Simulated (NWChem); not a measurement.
# C3H6 (cyclopropane): levels of theory compared

Wanted: a comparison of 6 runs (HF/STO-3G, HF/3-21G, B3LYP/6-31G*, MP2/def2-SVPD, CCSD(T)/6-311G**) of C3H6 (cyclopropane). 

Program for the calculation: NWChem 7.3.0.

2 further runs of the same task are left out: 2 set aside as unsound or not needed.

**What is known from experiment.**

Q: What is known of its heat of combustion and formation?
A: Reference works give a combustion enthalpy of −2091.3 kJ/mol, with carbon dioxide gas and liquid water as products [4][5]; one of them refers it to 298.15 K [5]. A third compilation gives −499.89 kcal/mol from combustion calorimetry [6], which is the same to within about 0.3 kJ/mol after conversion. A calculation with gaseous water must allow for condensation, which makes the measured reaction more exothermic by roughly 44 kJ per mole of water. The compiled standard enthalpy of formation of the gas is 53.3 kJ/mol, and its standard entropy is 237.6 J/(K mol) [1].

Q: How long is the C–H bond?
A: A compiled value is 1.089 Å [2]. Anharmonic vibration makes an averaged C–H distance longer than the equilibrium one, typically by 0.01 to 0.02 Å, so a static optimisation should give a slightly shorter bond.

Q: How readily does it lose an electron or take up a proton?
A: The compiled first ionization energy is 9.86 eV [3]. It is adiabatic, so it is to be compared with the difference between the relaxed molecule and the relaxed cation, not with a vertical transition. The gas-phase proton affinity is compiled as 179.8 kcal/mol, on an older scale and for the cyclic protonated product, not a ring-opened cation [11].

Q: What does NMR show?
A: Compiled data put the ring protons at 0.2 ppm [9], well upfield of ordinary alkane CH₂ groups. The one-bond C–H coupling is 161.0 Hz [7]. Between protons, the geminal coupling is −4.3 Hz, and the vicinal couplings are 8.97 Hz (cis) and 5.58 Hz (trans) [8]; these were probably measured in the liquid or in solution, not in the gas.

Q: How polarisable is the molecule?
A: A reference work gives a mean static polarisability of 6.3 × 10⁻⁴⁰ C² m² J⁻¹, derived from the dielectric constant [10]. It includes the vibrational (atomic) polarisation, so a purely electronic calculation leaves out part of it.

Sources

[1] a printed reference work, on standard thermodynamic data of inorganic and organic substances
[2] a printed reference work, on semiempirical molecular orbital calculations of molecular geometries
[3] a printed reference work, on ionization energies and electron affinities of organic molecules
[4] a printed reference work, on combustion and vaporisation enthalpies of simple compounds
[5] a printed reference work, on standard thermochemical data of inorganic and organic substances
[6] a printed reference work, on heats of combustion of organic compounds
[7] a printed reference work, on carbon-13 NMR shifts and coupling constants
[8] a printed reference work, on proton NMR spin systems and coupling constants
[9] a printed reference work, on proton NMR shifts, units and azeotrope tables
[10] a printed reference work, on molecular polarisabilities and hyperpolarisabilities of small molecules
[11] a printed reference work, on ion-molecule reactions and isomeric ion reactivity

The runs below aren't set against these values.

## (1) The system as given

C3H6 has 9 atoms, charge 0, and is taken as a singlet. SMILES: `C1CC1`. The shape is that of a PBE0-D4/def2-TZVP optimisation.

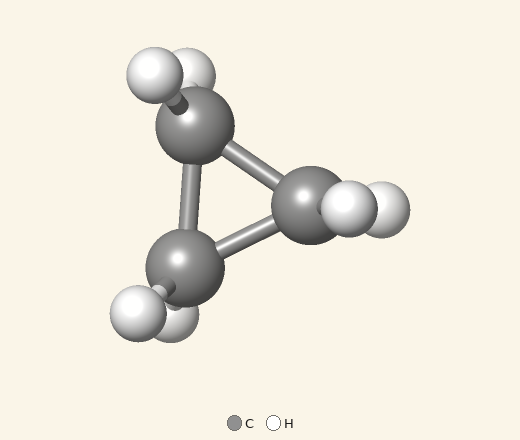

The structure, seen from a chosen angle (carbon grey, hydrogen white).

## (2) Energy and gradient at HF/STO-3G (run 1)

Contents of calc.xyz:

```xyz
9
C3H6
C     -0.517900     0.019300    -0.686000
C      0.732100     0.469600     0.003900
C     -0.184700    -0.504300     0.676400
H     -1.333400     0.726200    -0.773800
H     -0.419800    -0.654400    -1.528000
H      0.766100     1.482700     0.384900
H      1.679800     0.102000    -0.369100
H      0.140000    -1.533900     0.760300
H     -0.773700    -0.153400     1.514500
```

Contents of run.py:

```python
from ase.io import read
from ase.calculators.nwchem import NWChem

molecule = read('calc.xyz')

calc = NWChem(
    label='calc',
    theory='scf',
    memory='2200 mb',
    basis='STO-3G',
    basispar='spherical bse',
    scf={'nopen': '0', 'rhf': None, 'thresh': '1e-08', 'maxiter': '80', 'print': 'low'},
)
molecule.calc = calc

forces = molecule.get_forces()
print(f"energy = {molecule.get_potential_energy():.6f} eV")
print("forces (eV/A):")
for s, f in zip(molecule.symbols, forces):
    print(f"{s:2s} {f[0]:10.5f} {f[1]:10.5f} {f[2]:10.5f}")
```

Launch:

```
$ export ASE_NWCHEM_COMMAND="nwchem PREFIX.nwi > PREFIX.nwo"
$ python run.py
```

The program printed:

```text
energy = -3147.433359 eV
forces (eV/A):
C    -0.24873    0.01075   -0.32098
C     0.33800    0.23032    0.00622
C    -0.08978   -0.23834    0.31835
H     0.06808   -0.09410   -0.04499
H    -0.05713    0.09374    0.05862
H     0.05523   -0.10367   -0.05327
H    -0.06875    0.08855    0.05065
H    -0.06119    0.10089    0.04427
H     0.06438   -0.08819   -0.05893
```

The calculator wrote calc.nwi:

```
title "calc"

permanent_dir calc

scratch_dir calc

start calc

geometry units angstrom nocenter noautosym noautoz
  C  -5.1790000000000003e-01 1.9300000000000001e-02 -6.8600000000000005e-01
  C  7.3209999999999997e-01 4.6960000000000002e-01 3.8999999999999998e-03
  C  -1.8470000000000000e-01 -5.0429999999999997e-01 6.7640000000000000e-01
  H  -1.3333999999999999e+00 7.2619999999999996e-01 -7.7380000000000004e-01
  H  -4.1980000000000001e-01 -6.5439999999999998e-01 -1.5280000000000000e+00
  H  7.6610000000000000e-01 1.4826999999999999e+00 3.8490000000000002e-01
  H  1.6798000000000000e+00 1.0199999999999999e-01 -3.6909999999999998e-01
  H  1.4000000000000001e-01 -1.5339000000000000e+00 7.6029999999999998e-01
  H  -7.7370000000000005e-01 -1.5340000000000001e-01 1.5145000000000000e+00
end

memory 2200 mb

basis spherical bse noprint
   * library STO-3G
end

scf
  nopen 0
  rhf
  thresh 1e-08
  maxiter 80
  print low
end

task scf gradient
```

calc.nwo:

```text
Northwest Computational Chemistry Package (NWChem) 7.3.0
             --------------------------------------------------------

           Job information
           ---------------

    nwchem branch   = 7.3.0
    use scalapack   = T
    input           = calc.nwi
    prefix          = calc.
    data base       = calc/calc.db
    status          = startup
    nproc           =        1

           Memory information
           ------------------

[... 5 lines left out ...]
    hardfail = no
[... 115 lines left out ...]
       Final RHF  results
[... 3 lines left out ...]
      One-electron energy =   -306.018519545190
[... 1 line left out ...]
 Nuclear repulsion energy =     76.073914513680
[... 3 lines left out ...]
                              NWChem Gradients Module
                              -----------------------

                         RHF ENERGY GRADIENTS

    atom               coordinates                        gradient
                 x          y          z           x          y          z
   1 C      -0.978689   0.036472  -1.296352    0.004837  -0.000209   0.006242
   2 C       1.383468   0.887415   0.007370   -0.006573  -0.004479  -0.000121
   3 C      -0.349032  -0.952989   1.278211    0.001746   0.004635  -0.006191
[... 5 lines of this table left out ...]
   9 H      -1.462081  -0.289884   2.861990   -0.001252   0.001715   0.001146

 Task  times  cpu:        0.6s     wall:        0.6s
 Total times  cpu:        0.6s     wall:        0.6s
```

Wall time 1.8 s (1 thread of Intel Xeon Platinum 8488C (Sapphire Rapids), shared host); peak memory 0.099 GiB.

## (3) Energy and gradient at HF/3-21G (run 2)

Contents of mol.nw:

```
echo
start mol
title "C3H6"
memory stack 880 mb heap 220 mb global 1100 mb
geometry units angstrom noautosym nocenter noautoz
   C    -0.517900    0.019300   -0.686000
   C     0.732100    0.469600    0.003900
   C    -0.184700   -0.504300    0.676400
   H    -1.333400    0.726200   -0.773800
   H    -0.419800   -0.654400   -1.528000
   H     0.766100    1.482700    0.384900
   H     1.679800    0.102000   -0.369100
   H     0.140000   -1.533900    0.760300
   H    -0.773700   -0.153400    1.514500
end
basis spherical bse
   * library 3-21G
end
scf
   thresh 1e-08
   maxiter 80
   print low
end
task scf gradient
```

Launch:

```
$ nwchem mol.nw > mol.out
```

The program printed:

```text
[...]
  functions       =    39
[...]
  wavefunction    = RHF
[...]
         Total SCF energy =   -116.400359053890
      One-electron energy =   -306.061978492620
      Two-electron energy =    113.587704925049
 Nuclear repulsion energy =     76.073914513681
        Time for solution =      0.5s
[...]
                         RHF ENERGY GRADIENTS
    atom               coordinates                        gradient
                 x          y          z           x          y          z
   1 C      -0.978689   0.036472  -1.296352    0.013385  -0.000609   0.017330
   2 C       1.383468   0.887415   0.007370   -0.018282  -0.012138  -0.000198
   3 C      -0.349032  -0.952989   1.278211    0.004904   0.012708  -0.017187
   4 H      -2.519761   1.372319  -1.462270   -0.006021   0.005166  -0.000701
   5 H      -0.793307  -1.236637  -2.887501    0.000668  -0.004921  -0.006229
   6 H       1.447719   2.801897   0.727356    0.000316   0.007523   0.002812
   7 H       3.174362   0.192752  -0.697498    0.006990  -0.002630  -0.002717
   8 H       0.264562  -2.898651   1.436759    0.002368  -0.007600   0.000684
   9 H      -1.462081  -0.289884   2.861990   -0.004328   0.002502   0.006206
 Task  times  cpu:        0.7s     wall:        0.7s
[...]
```

Wall time 1.2 s (1 thread of Intel Xeon Platinum 8488C (Sapphire Rapids), shared host); peak memory 0.1 GiB.

Runs 3 to 5 aren't shown in full; the table further down has their settings and results.

## (4) The energy at CCSD(T)/6-311G(d,p) (run 6)

Contents of test.nw:

```
start test
memory total 2200 mb

geometry units angstrom noautosym nocenter noautoz
  C       -0.517900       0.019300      -0.686000
  C        0.732100       0.469600       0.003900
  C       -0.184700      -0.504300       0.676400
  H       -1.333400       0.726200      -0.773800
  H       -0.419800      -0.654400      -1.528000
  H        0.766100       1.482700       0.384900
  H        1.679800       0.102000      -0.369100
  H        0.140000      -1.533900       0.760300
  H       -0.773700      -0.153400       1.514500
end

basis spherical bse
  * library 6-311G**
end

scf
  thresh 1e-08
  maxiter 80
  print low
end

ccsd
  freeze core 3
  maxiter 60
end

task ccsd(t) energy
```

Launch:

```
$ nwchem test.nw > test.out
```

The program printed:

```text
[...]
  functions       =    90
[...]
  wavefunction    = RHF
[...]
         Total SCF energy =   -117.088284167619
      One-electron energy =   -307.143576672225
      Two-electron energy =    113.981377990926
 Nuclear repulsion energy =     76.073914513681
        Time for solution =      7.8s
[...]
 Total MP2 energy:           -117.536328622992826
[...]
             energy      energy      error      ampl     ampl      Block
                                                time     time      time
[...]
 Total CCSD energy:           -117.572165366468752
[...]
 Total CCSD+T(CCSD) energy:           -117.589150671073824
[...]
 Total CCSD(T) energy:                -117.588826795482944
[...]
```

It took 95 s on 1 thread of Intel Xeon Platinum 8488C (Sapphire Rapids), shared host; peak memory 0.23 GiB.

## (5) Overview of the runs

```tsv
run	level	iteration cap	module	energy (Eh)	largest force (eV/Å)	wall time
1	HF/STO-3G	80	scf	-115.666043	0.409	1.8 s
2	HF/3-21G	80	scf	-116.400359	1.128	1.2 s
3	B3LYP/6-31G* (spherical functions)	100	dft	-117.892859	0.365	19 s
4	B3LYP/6-31G* (Cartesian functions)	100	dft	-117.894914	0.360	20 s
5	MP2/def2-SVPD	80	mp2	-117.419912	0.266	33 s
6	CCSD(T)/6-311G**	80	ccsd(t)	-117.588827	–	95 s
```

## (6) Outcome

| quantity | value |
| --- | --- |
| run 6: total energy | -117.58883 Eh |
| run 6: correlation energy (3 core orbitals frozen) | -500.5 mEh |
| run 6: (T) correction | -16.66 mEh |

**Reading.** In run 1 the basis is minimal, so the values are rough. All runs together took 2.8 min, the longest 95 s.
